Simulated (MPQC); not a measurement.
**PBE0/6-31G(d) (spherical functions) run of MgF2 (SMILES [F][Mg][F])**

Aim: energy and gradient of MgF2. 

The results are computed with MPQC 2.3.1.

**What is known from experiment.**

All the values below are compiled ones from reference works, and they serve as general checks rather than fine tests.

The standard enthalpy of formation of the gas from the elements is given as −723.5 kJ/mol [1]. An older compiled value, −182.9 kcal/mol at 298.15 K [2], is about 40 kJ/mol more negative. The first is the better reference, since it lies close to the modern value of about −174 kcal/mol and the second does not.

The mean Mg–F bond energy is listed as 131.3 kcal/mol [5]. This is half the energy of separating the molecule into atoms, not the energy needed to remove the first fluorine. It is also an old figure, some 8 kcal/mol above what modern thermochemistry gives.

The Mg–F bond length is 177 pm in the isolated molecule [6], an older value from electron diffraction at high temperature. It is suited only to a check to within a few picometres, and thermal motion makes it longer than the calculated equilibrium distance.

Two sets of vibrational frequencies refer to molecules held in a matrix. One, listed for a linear molecule, has the symmetric stretch at 550, the bend at 249 and the antisymmetric stretch at 842 cm⁻¹ [3]. The other, listed for a bent molecule, has 477, 240 and 840 cm⁻¹ [4]. The bent geometry, the 477 cm⁻¹ assignment and the assignment of the bend have all been disputed, so the antisymmetric stretch is the most useful of the three for comparison. Anharmonicity and the interaction with the matrix both tend to place its observed band below the harmonic frequency calculated for the free molecule.

Sources

[1] a printed reference work, on thermodynamic data and electrode potentials of magnesium compounds
[2] a printed reference work, on thermodynamic tables of gaseous halides and elements
[3] a printed reference work, on vibrational frequencies of triatomic metal halide molecules
[4] a printed reference work, on vibrational frequencies of triatomic metal halides
[5] a printed reference work, on polar covalence and bond energies of gaseous halides
[6] a printed reference work, on bonding and geometry of period 3 fluorides

This is context; the session makes no direct comparison.

## (1) The molecule

MgF2: 3 atoms, total charge 0, spin state singlet. SMILES: `[F][Mg][F]`. The shape comes from GFN2-xTB, which is rough for such elements, and wasn't checked as a minimum.

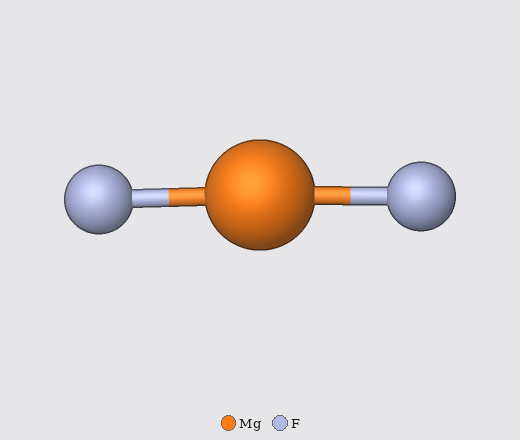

The structure, seen from a chosen angle (magnesium orange, fluorine light blue).

## (2) Energy and forces at PBE0/6-31G(d) (spherical functions)

Input file mol.in:

```
% emacs should use -*- KeyVal -*- mode
molecule<Molecule>: (
    symmetry = c1
    unit = angstrom
    { atoms geometry } = {
        Mg [ -0.018430      -0.010600      -0.000130 ]
        F  [ -0.006380      -0.014050       1.697180 ]
        F  [ 0.024810       0.024640      -1.697050 ]
    }
)
basis<GaussianBasisSet>: (
    name = "6-31G*"
    molecule = $:molecule
    basisdir = "."
    puream = yes
)
mpqc: (
    checkpoint = no
    savestate = no
    restart = no
    do_energy = yes
    do_gradient = yes
    optimize = no
    mole<CLKS>: (
        molecule = $:molecule
        basis = $:basis
        total_charge = 0
        memory = 1000000000
        print_evals = yes
        print_npa = yes
        maxiter = 120
        value_accuracy = 1e-08
        functional<SumDenFunctional>: (
            a0 = 0.25
            coefs = [ 0.75 1 ]
            funcs: [ <PBEXFunctional>: () <PBECFunctional>: () ]
        )
        integrator<RadialAngularIntegrator>: ( grid = xfine )
        guess_wavefunction<ExtendedHuckelWfn>: (
            molecule = $:molecule
            total_charge = 0
            multiplicity = 1
            basis<GaussianBasisSet>: (
                name = "STO-3G"
                molecule = $:molecule
            )
        )
    )
)
```

The basis set 6-31G* is read from a file made from the Basis Set Exchange's data (not shown).

On the command line:

```sh
$ mpqc -o mol.out mol.in
```

Standard output:

```text
MPQC: Massively Parallel Quantum Chemistry
[...]
  CLSCF::init: total charge = 0
[...]
  nbasis = 46
[...]
  Integrated electron density error = -0.012312132392
  iter     1 energy = -391.7471455128 delta = 1.94726e-01
  Integrated electron density error = 0.007977586895
  iter     2 energy = -392.9548187455 delta = 1.55856e-01
[...]
  Integrated electron density error = -0.000030724577
  iter    15 energy = -399.5691821113 delta = 6.61949e-08
  Integrated electron density error = -0.000030724578
  iter    16 energy = -399.5691821113 delta = 4.06010e-08
  Integrated electron density error = -0.000030724578
  iter    17 energy = -399.5691821113 delta = 2.29588e-08
[...]
  LUMO is    16   A =  -0.050814
  total scf energy = -399.5691821113
[...]
  Integrated electron density error = -0.000030729056
  Total Gradient:
[...]
Value of the MolecularEnergy: -399.5691821113
  Gradient of the MolecularEnergy:
      1   -0.0000945770
      2   -0.0000901964
      3    0.0001927727
      4    0.0001995726
      5    0.0002541838
      6   -0.0184528452
      7   -0.0001049956
      8   -0.0001639874
      9    0.0182600724
  Closed Shell Kohn-Sham (CLKS) Parameters:
    Function Parameters:
[...]
        symmetry = c1
[...]
```

Wall time 10 s (1 thread of Arm Neoverse V1, shared host).

## (3) Outcome

Level: PBE0/6-31G* (spherical functions).

| quantity | value |
| --- | --- |
| total energy | -399.56918 Eh |
| HOMO energy | -9.82 eV |
| LUMO energy | -1.38 eV |
| HOMO–LUMO gap | 8.43 eV |
| largest force on an atom | 0.949 eV/Å |

What this shows: The largest force is 0.95 eV/Å: the shape isn't a stationary point for this species at this level.
